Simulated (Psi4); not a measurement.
# wB97X-V/cc-pVDZ run of SiCl4 (silicon tetrachloride)

Aim: the vertical ionisation energy of SiCl4 (silicon tetrachloride) at wB97X-V/cc-pVDZ, from 2 runs. 

Program for the calculation: Psi4 1.11.

**Experimental background.**

Silicon tetrachloride is a tetrahedral molecule, described here mainly in the gas phase by values compiled in reference works, which serve for orientation rather than as fine tests. The Si–Cl bond length is 202.0 pm [5].

Photoelectron spectroscopy of the valence shell gives an adiabatic ionisation energy of 11.79 ± 0.01 eV for the 1t₁ orbital [1]. The vertical value for the same orbital is 12.12 ± 0.02 eV [1], which is 0.33 eV higher, so the two should not be interchanged in a comparison. Further vertical energies include 13.03 ± 0.03 eV for 3t₂, 15.27 ± 0.01 eV for 2t₂ and 18.10 ± 0.02 eV for 2a₁ [1].

In the core region, the Si 2p binding energy of the gas is 110.3 eV, also from photoelectron spectroscopy [7]. Spin–orbit coupling, absent from a scalar-relativistic calculation, places 2p₃/₂ roughly 0.2 eV below the weighted mean of the Si 2p level and 2p₁/₂ roughly 0.4 eV above it.

The compiled vibrational frequencies, which probably come from Raman spectra of the liquid, are 150 cm⁻¹ for the doubly degenerate bend, 221 cm⁻¹ for the triply degenerate bend and 424 cm⁻¹ for the symmetric stretch [8]. For the triply degenerate stretch the same compilation gives 608 cm⁻¹ [8], an older value that is low beside the usual gas-phase one near 620 cm⁻¹.

The enthalpy of formation of the gas from the elements is tabulated as −657.0 kJ/mol [2] and as −662.75 kJ/mol [3], a difference of 5.75 kJ/mol. An older compiled value at 298.15 K, −150 ± 1 kcal/mol [4], is about 30 to 35 kJ/mol less negative than these, well outside its stated uncertainty, and is doubtful.

The tabulated mean Si–Cl bond energy is 381 kJ/mol [6], which is low beside the mean of roughly 400 kJ/mol that follows from the first two formation enthalpies above. It is also well below the energy needed to remove the first chlorine atom from SiCl₄ and is not to be compared with a calculated first dissociation energy.

Sources

[1] a printed reference work, on photoelectron ionization energies of small inorganic molecules
[2] a printed reference work, on standard thermodynamic data of inorganic and organic substances
[3] a printed reference work, on thermochemical and exergy tables of inorganic chemicals
[4] a printed reference work, on thermodynamic tables of gaseous halides and elements
[5] a printed reference work, on bond lengths and angles of period 3 molecules
[6] a printed reference work, on properties and production of silicon halides
[7] a printed reference work, on core-level binding energies from photoelectron spectroscopy
[8] a printed reference work, on molecular constants of gaseous chlorine compounds

This is context; the session makes no direct comparison.

## 1. The structure to begin with

SiCl4 has 5 atoms, charge 0, and is taken as a singlet. SMILES: `Cl[Si](Cl)(Cl)Cl`. The shape is that of a PBE0-D4/def2-TZVP optimisation.

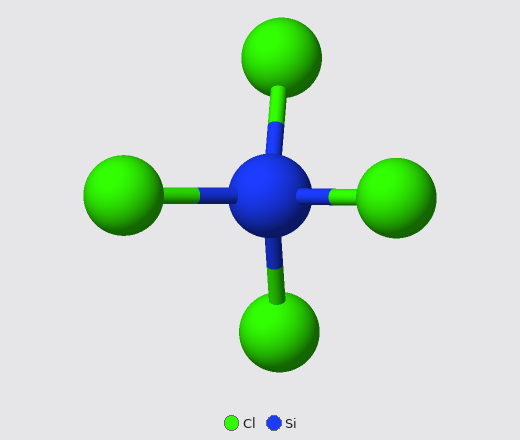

The structure, seen from a chosen angle (chlorine green, silicon blue).

## 2. The energy at wB97X-V/cc-pVDZ

File input.json:

```json
{
 "schema_name": "qcschema_input",
 "schema_version": 1,
 "molecule": {
  "schema_name": "qcschema_molecule",
  "schema_version": 2,
  "symbols": ["Cl", "Si", "Cl", "Cl", "Cl"],
  "geometry": [-1.81905037, -0.16554001, 3.33026435, 0.01889726, -0.02777897, -0.01568473, 3.12825263, -2.24102621, 0.14758761, -2.29053704, -1.27915561, -2.78942473, 1.05692382, 3.57422799, -0.75116613],
  "molecular_charge": 0,
  "molecular_multiplicity": 1,
  "fix_symmetry": "c1"
 },
 "driver": "energy",
 "model": {
  "method": "wb97x-v",
  "basis": "cc-pVDZ"
 },
 "keywords": {
  "puream": true,
  "e_convergence": 1e-09,
  "d_convergence": 1e-08,
  "scf_type": "pk",
  "dft_radial_points": 99,
  "dft_spherical_points": 590
 }
}
```

Started as:

```sh
psi4 --qcschema input.json -n 1 --memory 1600MB
```

stdout:

```text
[...]
  Running in c1 symmetry.
[...]
  Nuclear repulsion =  527.177977592989805
[...]
  Multiplicity = 1
[...]
  Nalpha       = 41
  Nbeta        = 41
[...]
    Number of basis functions: 90
[...]
   @RKS iter   1: -2130.13891210146403    1.81242e-01   3.24238e-03 DIIS/ADIIS
[...]
   @RKS iter   9: -2130.18828608774038   -1.13687e-11   2.09793e-09 DIIS
[...]
    Orbital Energies [Eh]
    ---------------------
    Doubly Occupied:
       1A   -101.555233     2A   -101.555224     3A   -101.555218
       4A   -101.555215     5A    -66.316556     6A     -9.586576
       7A     -9.586538     8A     -9.586530     9A     -9.586525
      10A     -7.339771    11A     -7.339764    12A     -7.339757
      13A     -7.339755    14A     -7.332697    15A     -7.332696
      16A     -7.332689    17A     -7.332688    18A     -7.332683
      19A     -7.332681    20A     -7.332679    21A     -7.332679
      22A     -5.543582    23A     -3.894293    24A     -3.894293
      25A     -3.894293    26A     -1.035409    27A     -0.979851
      28A     -0.979842    29A     -0.979836    30A     -0.672523
      31A     -0.562223    32A     -0.562218    33A     -0.562216
      34A     -0.486532    35A     -0.486531    36A     -0.469683
[...]
  @RKS Final Energy: -2130.18828608774038
   => Energetics <=
    Nuclear Repulsion Energy =            527.1779775929898051
    One-Electron Energy =               -3993.3472336343411371
    Two-Electron Energy =                1436.9426216078438756
    DFT Exchange-Correlation Energy =    -101.2976285579879629
    Empirical Dispersion Energy =           0.0000000000000000
    VV10 Nonlocal Energy =                  0.3359769037549529
    Total Energy =                      -2130.1882860877403800
[...]
 Multipole Moments:
 ------------------------------------------------------------------------------------
     Multipole            Electronic (a.u.)      Nuclear  (a.u.)        Total (a.u.)
 ------------------------------------------------------------------------------------
 L = 1.  Multiply by 2.5417464519 to convert [e a0] to [Debye]
 Dipole X            :         -0.0000143            0.0000000           -0.0000143
 Dipole Y            :          0.0001291            0.0000314            0.0001605
 Dipole Z            :          0.0000643           -0.0000000            0.0000643
 Magnitude           :                                                    0.0001735
[...]
```

The result, in JSON:

```text
{
 "driver": "energy",
 "model": {
  "method": "wb97x-v",
  "basis": "cc-pVDZ"
 },
 "success": true,
 "return_result": -2130.1882860877404,
 "properties": {
  "calcinfo_nbasis": 90,
  "calcinfo_nmo": 90,
  "calcinfo_nalpha": 41,
  "calcinfo_nbeta": 41,
  "calcinfo_natom": 5,
  "nuclear_repulsion_energy": 527.1779775929898,
  "return_energy": -2130.1882860877404,
  "scf_one_electron_energy": -3993.347233634341,
  "scf_two_electron_energy": 1436.9426216078439,
  "scf_vv10_energy": 0.33597690375495287,
  "scf_xc_energy": -101.29762855798796,
  "scf_dipole_moment": [-1.4301660999471721e-05, 0.00016048282538649872, 6.432952849522167e-05],
  "scf_total_energy": -2130.1882860877404,
  "scf_iterations": 9
 }
}
```

Run time: 70 s. Hardware: 1 thread of Intel Xeon 6975P-C (Granite Rapids), shared host; peak memory 1.1 GiB.

## 3. The doublet cation

File run.py:

```python
import numpy as np
from ase.calculators.psi4 import Psi4
from ase import Atoms

mol = Atoms(['Cl', 'Si', 'Cl', 'Cl', 'Cl'], positions=[
    [-0.962600, -0.087600, 1.762300],
    [0.010000, -0.014700, -0.008300],
    [1.655400, -1.185900, 0.078100],
    [-1.212100, -0.676900, -1.476100],
    [0.559300, 1.891400, -0.397500],
])
calc = Psi4(atoms=mol, method='wb97x-v', basis='cc-pVDZ', memory='1600MB', num_threads=1, charge=1, multiplicity=2, label='cl4si', reference='uks')
calc.psi4.set_options({'puream': True, 'e_convergence': 1e-09, 'd_convergence': 1e-08, 'scf_type': 'pk', 'dft_radial_points': 99, 'dft_spherical_points': 590, 'maxiter': 200})
mol.calc = calc

print(f'energy: {mol.get_potential_energy():.6f} eV')
```

Started as:

```sh
python run.py
```

cl4si.dat:

```text
[...]
  Running in c1 symmetry.
[...]
  Nuclear repulsion =  527.177977359409056
[...]
  Multiplicity = 2
[...]
  Nalpha       = 41
  Nbeta        = 40
[...]
    Number of basis functions: 90
[...]
   @UKS iter   1: -2129.68781313265481    6.32341e-01   3.15636e-03 ADIIS/DIIS
[...]
   @UKS iter  81: -2129.74277209220509   -1.99179e-10   9.69829e-09 DIIS
[...]
   @S^2 Observed:                7.589965219E-01
[...]
    Orbital Energies [Eh]
    ---------------------
    Alpha Occupied:
       1A   -101.806000     2A   -101.805870     3A   -101.805443
       4A   -101.732327     5A    -66.522182     6A     -9.835027
       7A     -9.834897     8A     -9.834479     9A     -9.762555
      10A     -7.588214    11A     -7.588073    12A     -7.587614
      13A     -7.586137    14A     -7.586012    15A     -7.585610
      16A     -7.578721    17A     -7.578596    18A     -7.578190
      19A     -7.516346    20A     -7.508446    21A     -7.508445
      22A     -5.750206    23A     -4.101248    24A     -4.101240
      25A     -4.099959    26A     -1.264018    27A     -1.219756
      28A     -1.219457    29A     -1.162173    30A     -0.887687
      31A     -0.786407    32A     -0.786305    33A     -0.759910
      34A     -0.719857    35A     -0.719631    36A     -0.688605
[...]
  @UKS Final Energy: -2129.74277209220509
   => Energetics <=
    Nuclear Repulsion Energy =            527.1779773594090557
    One-Electron Energy =               -3975.2388713554455535
    Two-Electron Energy =                1419.0802096764095950
    DFT Exchange-Correlation Energy =    -101.0955397013853201
    Empirical Dispersion Energy =           0.0000000000000000
    VV10 Nonlocal Energy =                  0.3334519288072437
    Total Energy =                      -2129.7427720922050867
[...]
 Multipole Moments:
 ------------------------------------------------------------------------------------
     Multipole            Electronic (a.u.)      Nuclear  (a.u.)        Total (a.u.)
 ------------------------------------------------------------------------------------
 L = 1.  Multiply by 2.5417464519 to convert [e a0] to [Debye]
 Dipole X            :         -0.2045019            0.0000000           -0.2045019
 Dipole Y            :         -0.7143373            0.0000314           -0.7143059
 Dipole Z            :          0.1410297           -0.0000000            0.1410297
 Magnitude           :                                                    0.7562693
[...]
```

The script printed:

```text
energy: -57953.252704 eV
```

It took 4.3 min on 1 thread of Intel Xeon 6975P-C (Granite Rapids), shared host; peak memory 1.1 GiB.

## 4. Outcome

At wB97X-V/cc-pVDZ:

```
                                          quantity           value
                       singlet SiCl4: total energy  -2130.18829 Eh
                      singlet SiCl4: dipole moment          0.00 D
                        singlet SiCl4: HOMO energy       -11.93 eV
                        singlet SiCl4: LUMO energy         1.80 eV
                      singlet SiCl4: HOMO–LUMO gap        13.73 eV
                      doublet cation: total energy  -2129.74277 Eh
doublet cation: HOMO energy (highest over α and β)       -16.99 eV
 doublet cation: LUMO energy (lowest over α and β)       -12.30 eV
                              doublet cation: ⟨S²⟩           0.759
vertical ionisation energy (to the doublet cation)       12.123 eV
```

In words: The vertical ionisation energy comes to 12.12 eV (280 kcal/mol). −ε(HOMO) before ionisation, 11.93 eV, is 0.19 eV below this ionisation energy.
